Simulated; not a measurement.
# wB97M-V/cc-pVDZ run of AsF3 (arsenic trifluoride)

Aim: the energy change on altering one bond length of AsF3 (arsenic trifluoride) at wB97M-V/cc-pVDZ, from 2 runs. 

The results are computed with an electronic-structure code.

33 further runs of the same task are left out: 3 that didn't finish, 30 set aside as unsound or not needed.

**Experimental background.**

Arsenic trifluoride is a pyramidal molecule of C₃ᵥ symmetry. The values below are for the gas and are taken from reference works.

The As–F bond length is given as 1.706 Å [8], as 1.710 Å from electron diffraction and microwave work [7], and, in an older value, as 1.712 ± 0.005 Å [9]. The F–As–F angle is given as 95.8° [5], 95.9°, again from electron diffraction and microwave work [7], and 96.2° [6]. These values span 0.006 Å and 0.4°. A rotational constant of 0.1961011 cm⁻¹ is listed [10]; its size matches B, for rotation about an axis perpendicular to the threefold axis. Arsenic and fluorine each have a single stable isotope, so it refers to one isotopologue.

The vibrational frequencies are 738.5 cm⁻¹ for the symmetric stretch ν₁ (A₁), 336.8 cm⁻¹ for the symmetric bend ν₂ (A₁), 698.8 cm⁻¹ for the degenerate stretch ν₃ (E) and 262.0 cm⁻¹ for the degenerate bend ν₄ (E) [4]. Anharmonicity places observed stretching fundamentals below the harmonic frequencies, here by roughly 1%, which is far more than the last quoted digit.

The electric dipole moment is 2.59 ± 0.05 D [3]. In the ultraviolet photoelectron spectrum the first band, assigned to ionisation from an a₁ orbital, has a vertical energy of 13.00 eV [11].

The enthalpy of formation of the gas from the elements is −187.80 kcal/mol at 298 K and −186.82 kcal/mol at 0 K [2]. An older compilation gives −218.3 kcal/mol at 25 °C [1]; this is about 30 kcal/mol more negative than the usual value, near −188 kcal/mol, and is doubtful. Zero-point energy is greater in the molecule than in the elements from which it forms, so a static reaction energy should be more negative than the 0 K enthalpy, by roughly 2 kcal/mol.

Sources

[1] a printed reference work, on standard heats of formation of inorganic compounds
[2] a printed reference work, on standard thermochemical data for arsenic and barium compounds
[3] a printed reference work, on gas-phase electric dipole moments of inorganic molecules
[4] a printed reference work, on vibrational frequencies of pyramidal inorganic molecules and ions
[5] a printed reference work, on bond angles and electron pair repulsion in molecules
[6] a printed reference work, on shapes of AB3 molecules and bond angles
[7] a printed reference work, on gas-phase structures of small inorganic molecules
[8] a printed reference work, on bond lengths and angles of gas-phase molecules
[9] a printed reference work, on bonding and structure of organoarsenic and organoantimony compounds
[10] a printed reference work, on rotational constants and geometries of four-atomic molecules
[11] a printed reference work, on ultraviolet photoelectron ionization energies of small molecules

The runs below aren't set against these values.

### Step 1. Starting point

AsF3: 4 atoms, total charge 0, spin state singlet. SMILES: `F[As](F)F`. The shape is that of a PBE0-D4/def2-TZVP optimisation.

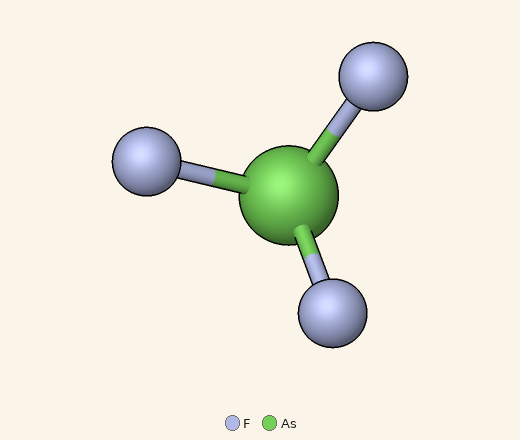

The structure, seen from a chosen angle (fluorine light blue, arsenic green).

### Step 2. The energy at wB97M-V/cc-pVDZ

job.yaml

```yaml
crystal:
  periodic: [false, false, false]
  atoms:
    - {symbol: F, position_ang: [-0.445870, 0.395590, 1.362650]}
    - {symbol: As, position_ang: [-0.461950, -0.457240, -0.125630]}
    - {symbol: F, position_ang: [1.203970, -0.865930, -0.112740]}
    - {symbol: F, position_ang: [-0.296160, 0.927580, -1.124280]}
basis:
  gaussian: {orbitals: cc-pVDZ}
hamiltonian: {xc: {name: wB97M-V}}
accuracy: high
output: {orbitals: {seedname: orbitals}}
```

On the command line:

```console
dft run job.yaml --threads 1 --pin off --max-ram 3480MiB --events-out events.jsonl --progress --plain --runs-dir runs
```

Standard output:

```text
Warning: RAYON_NUM_THREADS=1 ignored (pool sized by the plan → 1); use --threads N
Functional definition: wB97M-V
  name "wB97M-V"
  parameter omega = 0.3/bohr
  parameter cx = 0.15
  parameter cx01 = 1.007
  parameter cx10 = 0.259
  parameter css00 = 0.443
  parameter css04 = -1.437
  parameter css10 = -4.535
  parameter css20 = -3.390
  parameter css43 = 4.278
  parameter cos00 = 1.000
  parameter cos10 = 1.358
  parameter cos20 = 2.924
  parameter cos21 = -8.812
  parameter cos60 = -1.390
  parameter cos61 = 9.142
  parameter b = 6.0
  parameter c = 0.01
  gx(w, u) = 1 - cx + cx01*u + cx10*w
  gss(w, u) = css00 + css04*u^4 + css10*w + css20*w^2 + css43*w^4*u^3
  gos(w, u) = cos00 + cos10*w + (cos20 + cos21*u)*w^2 + (cos60 + cos61*u)*w^6
  exchange = spin_sum(e_x_unif_sr(omega)*gx(b97_w, b97_u_x)) + cx*exact_x_sr(omega) + exact_x_lr(omega)
  correlation = spin_sum(e_c_pw_mod_same_spin*gss(b97_w, b97_u_same))
      + integral(e_c_pw_mod_opposite_spin*gos(b97_w_opposite, b97_u_opposite)) + vv10(b, c)
1414 factors; integrals over basis functions are off by at most 4.5e-9 eV
228 factors; integrals over basis functions are off by at most 1.5e-9 eV
mean field evaluation 1: about -68983.9696 eV, gradient 4.8e1 eV
mean field evaluation 2: about -68983.2836 eV, gradient 5.6e1 eV
mean field evaluation 4: about -68987.8639 eV, gradient 4.4e-1 eV
mean field evaluation 8: about -68987.9224 eV, gradient 2.1e-2 eV
mean field evaluation 16: about -68987.9224 eV, gradient 1.2e-5 eV
mean field -68987.92240510 eV, -2535.2593866943 hartree, gradient 7.6e-8 eV, S^2 0.000000; 0 other end points of the search recorded, 0 dependent functions left out
reference -68987.92240762 eV, -2535.2593867868 hartree; 30, 30 occupied and 39, 39 virtual orbitals, 1414 factors
Total energy: -68987.92240762 eV, -2535.2593867868 hartree
```

Run time: 38 s. Hardware: 1 thread of Arm Neoverse V2, shared host; peak memory 0.4 GiB.

### Step 3. The distorted shape

molecule.yaml

```yaml
crystal:
  periodic: [false, false, false]
  atoms:
    - {symbol: F, position_ang: [-0.443458, 0.523517, 1.585896]}
    - {symbol: As, position_ang: [-0.461950, -0.457240, -0.125630]}
    - {symbol: F, position_ang: [1.203970, -0.865930, -0.112740]}
    - {symbol: F, position_ang: [-0.296160, 0.927580, -1.124280]}
basis:
  gaussian: {orbitals: cc-pVDZ}
total_charge: 0
hamiltonian: {xc: {name: wB97M-V}}
accuracy: high
output: {orbitals: {seedname: orbitals}}
```

On the command line:

```console
dft run molecule.yaml --threads 1 --pin off --max-ram 3480MiB --events-out events.jsonl --progress --plain --runs-dir runs
```

Standard output, shortened:

```text
Warning: RAYON_NUM_THREADS=1 ignored (pool sized by the plan → 1); use --threads N
Functional definition: wB97M-V
  name "wB97M-V"
[...]
  gx(w, u) = 1 - cx + cx01*u + cx10*w
  gss(w, u) = css00 + css04*u^4 + css10*w + css20*w^2 + css43*w^4*u^3
  gos(w, u) = cos00 + cos10*w + (cos20 + cos21*u)*w^2 + (cos60 + cos61*u)*w^6
[...]
      + integral(e_c_pw_mod_opposite_spin*gos(b97_w_opposite, b97_u_opposite)) + vv10(b, c)
1400 factors; integrals over basis functions are off by at most 4.5e-9 eV
231 factors; integrals over basis functions are off by at most 1.5e-9 eV
[...]
mean field -68987.37810271 eV, -2535.2393839503 hartree, gradient 3.3e-8 eV, S^2 0.000000; 0 other end points of the search recorded, 0 dependent functions left out
reference -68987.37810522 eV, -2535.2393840426 hartree; 30, 30 occupied and 39, 39 virtual orbitals, 1400 factors
Total energy: -68987.37810522 eV, -2535.2393840426 hartree
```

Run time: 41 s. Hardware: 1 thread of Arm Neoverse V2, shared host; peak memory 0.4 GiB.

### Step 4. Outcome

At wB97M-V/cc-pVDZ:

| quantity | value |
| --- | --- |
| first shape: total energy | -2535.25939 Eh |
| first shape: HOMO energy | -11.83 eV |
| first shape: LUMO energy | 1.57 eV |
| first shape: HOMO–LUMO gap | 13.41 eV |
| distorted shape: total energy | -2535.23938 Eh |
| distorted shape: HOMO energy | -11.98 eV |
| distorted shape: LUMO energy | 0.43 eV |
| distorted shape: HOMO–LUMO gap | 12.41 eV |
| energy change with the F1–As2 bond stretched from 1.715 to 1.973 Å | 0.544 eV |

What this shows: With the F1–As2 bond stretched from 1.715 to 1.973 Å the energy rises by 0.54 eV (12.6 kcal/mol). The first shape isn't relaxed at this level, so the change isn't measured from a minimum.
